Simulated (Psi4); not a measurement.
# SnCl4 (tin tetrachloride): M06-L/def2-SVP (core potential, ints tolerance 1e-10, sweep point 5)

What is the vertical electron affinity of SnCl4 (tin tetrachloride) at M06-L/def2-SVP (core potential, ints tolerance 1e-10, sweep point 5)? The job is set up through a Python script.

The calculation is run with Psi4 1.11.

4 further runs of the same task are left out: 4 set aside as unsound or not needed. Runs told in other sessions of the task aren't counted.

**Experimental background.**

Photoelectron spectroscopy of the gas gives a vertical ionisation energy of 12.13 ± 0.02 eV for the 1t₁ orbital, which is a chlorine lone-pair level by symmetry, and an adiabatic value of 11.88 ± 0.05 eV [1]. The vertical energies of the deeper 2t₂ and 2a₁ orbitals are 14.29 ± 0.01 and 17.36 ± 0.05 eV [1]. The vertical values correspond to a cation held at the geometry of the neutral molecule, the adiabatic one to a relaxed cation.

Vibrational spectroscopy of the gas places the symmetric stretch ν₁ (A₁) at 369.1 cm⁻¹ and the antisymmetric stretch ν₃ (F₂) at 408.2 cm⁻¹, with the bends ν₂ (E) at 95.2 cm⁻¹ and ν₄ (F₂) at 126.1 cm⁻¹ [4]. Anharmonicity puts observed stretching fundamentals slightly below harmonic wavenumbers. The choice of chlorine isotope matters more: only chlorine moves in ν₁, so replacing all ³⁵Cl by ³⁷Cl lowers it by about 10 cm⁻¹.

Gas-phase structural work gives an Sn–Cl bond length of 2.281 Å [2], which fixes the whole geometry of the tetrahedral molecule. Vibrational averaging tends to make a measured bond length slightly longer than the equilibrium distance found by minimising the energy.

Compiled thermochemistry gives a standard enthalpy of formation from the elements of −471.5 kJ/mol [3]. This refers to the gaseous molecule and not to the liquid, the usual form of the compound at room temperature, whose enthalpy of formation is more negative.

Sources

[1] a printed reference work, on photoelectron ionization energies of small inorganic molecules
[2] a printed reference work, on bond lengths and angles of gas-phase molecules
[3] a printed reference work, on standard thermochemical data of inorganic compounds
[4] a printed reference work, on vibrational frequencies of tetrahedral halogeno compounds

This is context; the session makes no direct comparison.

### 1 Starting point

SnCl4: 5 atoms, total charge 0, spin state singlet. SMILES: `[Cl][Sn]([Cl])([Cl])[Cl]`. The shape is that of a PBE0-D4/def2-TZVP optimisation.

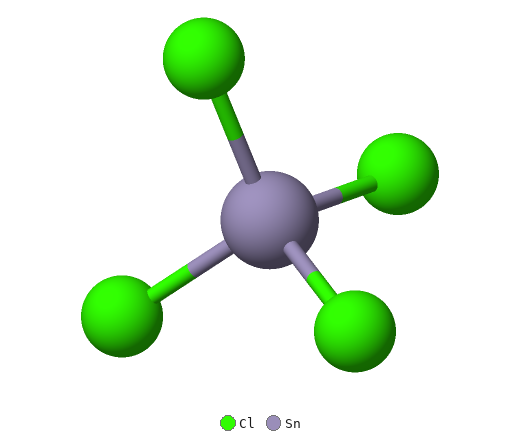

The structure, seen from a chosen angle (chlorine green, tin purple).

### 2 A single-point energy at M06-L/def2-SVP (core potential, ints tolerance 1e-10, sweep point 5)

job.py reads:

```python
import psi4

psi4.set_memory('1600 MB')
psi4.set_num_threads(1)
psi4.core.set_output_file('run.log', False)

geom = psi4.geometry("""
Cl    -1.096620    -0.161700     2.000940
Sn    -0.000010     0.000000    -0.000030
Cl     1.898840    -1.273760     0.066050
Cl    -1.361990    -0.748170    -1.678550
Cl     0.559780     2.183620    -0.388420
symmetry c1
""")

psi4.set_options({
    'basis': 'def2-SVP',
    'puream': True,
    'scf_type': 'direct',
    'dft_radial_points': 99,
    'dft_spherical_points': 590,
    'ints_tolerance': 1e-10,
    'maxiter': 60,
})

result = psi4.energy("m06-l", molecule=geom)
print('E =', round(result, 9))
```

Launch:

```console
$ python job.py
```

run.log, cut to the lines that bear on the results:

```text
[...]
    !!!  WARNING: ECP capability is in beta. Please check occupations closely.  !!!
[...]
  Running in c1 symmetry.
[...]
  Nuclear repulsion =  591.733398551291884
[...]
  Multiplicity = 1
[...]
  Nalpha       = 45
  Nbeta        = 45
[...]
    Number of basis functions: 98
[...]
   @DF-RKS iter   1: -2054.79457484452769   -9.82396e-01   4.28055e-03 ADIIS/DIIS
[...]
   @RKS iter   9: -2054.87297316763352   -5.30690e-10   8.39886e-08 DIIS
[...]
    Orbital Energies [Eh]
    ---------------------
    Doubly Occupied:
       1A   -101.164417     2A   -101.164344     3A   -101.164337
       4A   -101.164330     5A     -9.433816     6A     -9.433805
       7A     -9.433797     8A     -9.433790     9A     -7.144941
      10A     -7.144934    11A     -7.144926    12A     -7.144920
      13A     -7.136852    14A     -7.136849    15A     -7.136845
      16A     -7.136839    17A     -7.136835    18A     -7.136831
      19A     -7.136827    20A     -7.136824    21A     -5.129789
      22A     -3.482704    23A     -3.482703    24A     -3.482703
      25A     -1.089189    26A     -1.089187    27A     -1.089186
      28A     -1.083746    29A     -1.083745    30A     -0.828498
      31A     -0.796873    32A     -0.796863    33A     -0.796856
      34A     -0.508566    35A     -0.397201    36A     -0.397194
[...]
  @RKS Final Energy: -2054.87297316763352
   => Energetics <=
    Nuclear Repulsion Energy =            591.7333985512918844
    One-Electron Energy =               -4097.1815747858263421
    Two-Electron Energy =                1582.0442935793953438
    DFT Exchange-Correlation Energy =    -131.4690905124945743
    Empirical Dispersion Energy =           0.0000000000000000
    VV10 Nonlocal Energy =                  0.0000000000000000
    Total Energy =                      -2054.8729731676335177
[...]
 Multipole Moments:
 ------------------------------------------------------------------------------------
     Multipole            Electronic (a.u.)      Nuclear  (a.u.)        Total (a.u.)
 ------------------------------------------------------------------------------------
 L = 1.  Multiply by 2.5417464519 to convert [e a0] to [Debye]
 Dipole X            :         -0.0006391            0.0004616           -0.0001775
 Dipole Y            :          0.0000571           -0.0000923           -0.0000352
 Dipole Z            :         -0.0014038            0.0012924           -0.0001114
 Magnitude           :                                                    0.0002125
[...]
```

The script printed:

```text
E = -2054.872973168
```

Run time: 26 s. Hardware: 1 thread of Intel Xeon Platinum 8259CL at 2.50GHz (Skylake/Cascade Lake), shared host; peak memory 0.89 GiB.

### 3 The doublet anion

run.py reads:

```python
import psi4

psi4.set_memory(1600000000)
psi4.set_num_threads(1)
psi4.set_output_file('cl4sn.out', False)

geom = psi4.geometry("""
-1 2
Cl    -1.096620    -0.161700     2.000940
Sn    -0.000010     0.000000    -0.000030
Cl     1.898840    -1.273760     0.066050
Cl    -1.361990    -0.748170    -1.678550
Cl     0.559780     2.183620    -0.388420
units angstrom
symmetry c1
""")

psi4.set_options({
    'basis': 'def2-SVP',
    'reference': 'uks',
    'puream': True,
    'scf_type': 'direct',
    'dft_radial_points': 99,
    'dft_spherical_points': 590,
    'ints_tolerance': 1e-10,
    'maxiter': 100,
})

e, wfn = psi4.energy("m06-l", return_wfn=True)
print(f'm06-l energy: {e:.10f} Eh')
```

Launch:

```console
$ python run.py
```

cl4sn.out, cut to the lines that bear on the results:

```text
[...]
    !!!  WARNING: ECP capability is in beta. Please check occupations closely.  !!!
[...]
  Running in c1 symmetry.
[...]
  Nuclear repulsion =  591.733398551291884
[...]
  Multiplicity = 2
[...]
  Nalpha       = 46
  Nbeta        = 45
[...]
    Number of basis functions: 98
[...]
   @DF-UKS iter   1: -2054.75338813468943   -9.41210e-01   5.82941e-03 DIIS/ADIIS
[...]
   @UKS iter  10: -2054.91182465137263   -4.07454e-10   8.78260e-08 DIIS
[...]
   @S^2 Observed:                7.509857078E-01
[...]
  @UKS Final Energy: -2054.91182465137263
   => Energetics <=
    Nuclear Repulsion Energy =            591.7333985512918844
    One-Electron Energy =               -4117.1558334409528470
    Two-Electron Energy =                1602.3920995320572729
    DFT Exchange-Correlation Energy =    -131.8814892937688228
    Empirical Dispersion Energy =           0.0000000000000000
    VV10 Nonlocal Energy =                  0.0000000000000000
    Total Energy =                      -2054.9118246513726262
  UHF NO Occupations:
  HONO-2 :   44  A 1.9999225
  HONO-1 :   45  A 1.9999224
[...]
 Multipole Moments:
 ------------------------------------------------------------------------------------
     Multipole            Electronic (a.u.)      Nuclear  (a.u.)        Total (a.u.)
 ------------------------------------------------------------------------------------
 L = 1.  Multiply by 2.5417464519 to convert [e a0] to [Debye]
 Dipole X            :         -0.0006303            0.0004616           -0.0001687
 Dipole Y            :          0.0000102           -0.0000923           -0.0000821
 Dipole Z            :         -0.0014630            0.0012924           -0.0001706
 Magnitude           :                                                    0.0002536
[...]
```

Standard output:

```text
m06-l energy: -2054.9118246514 Eh
```

It took 37 s on 1 thread of Intel Xeon Platinum 8259CL at 2.50GHz (Skylake/Cascade Lake), shared host; peak memory 0.89 GiB.

### 4 Summary of results

Level: M06-L/def2-SVP (core potential, ints tolerance 1e-10, sweep point 5).

| quantity | value |
| --- | --- |
| singlet SnCl4: total energy | -2054.87297 Eh |
| singlet SnCl4: dipole moment | 0.00 D |
| singlet SnCl4: HOMO energy | -8.58 eV |
| singlet SnCl4: LUMO energy | -3.83 eV |
| singlet SnCl4: HOMO–LUMO gap | 4.76 eV |
| doublet anion: total energy | -2054.91182 Eh |
| doublet anion: HOMO energy (highest over α and β) | 1.72 eV |
| doublet anion: LUMO energy (lowest over α and β) | 2.32 eV |
| doublet anion: ⟨S²⟩ | 0.751 |
| vertical electron affinity (to the doublet anion) | 1.057 eV |

**Reading.** At fixed nuclei the extra electron is bound by 1.06 eV (24 kcal/mol). The basis has no diffuse functions, so the error can be as large as this value. The HOMO (doublet anion) lies at positive energy, 1.72 eV, from the functional's self-interaction, a short basis or an electron that isn't bound; only total energies against the neutral tell.
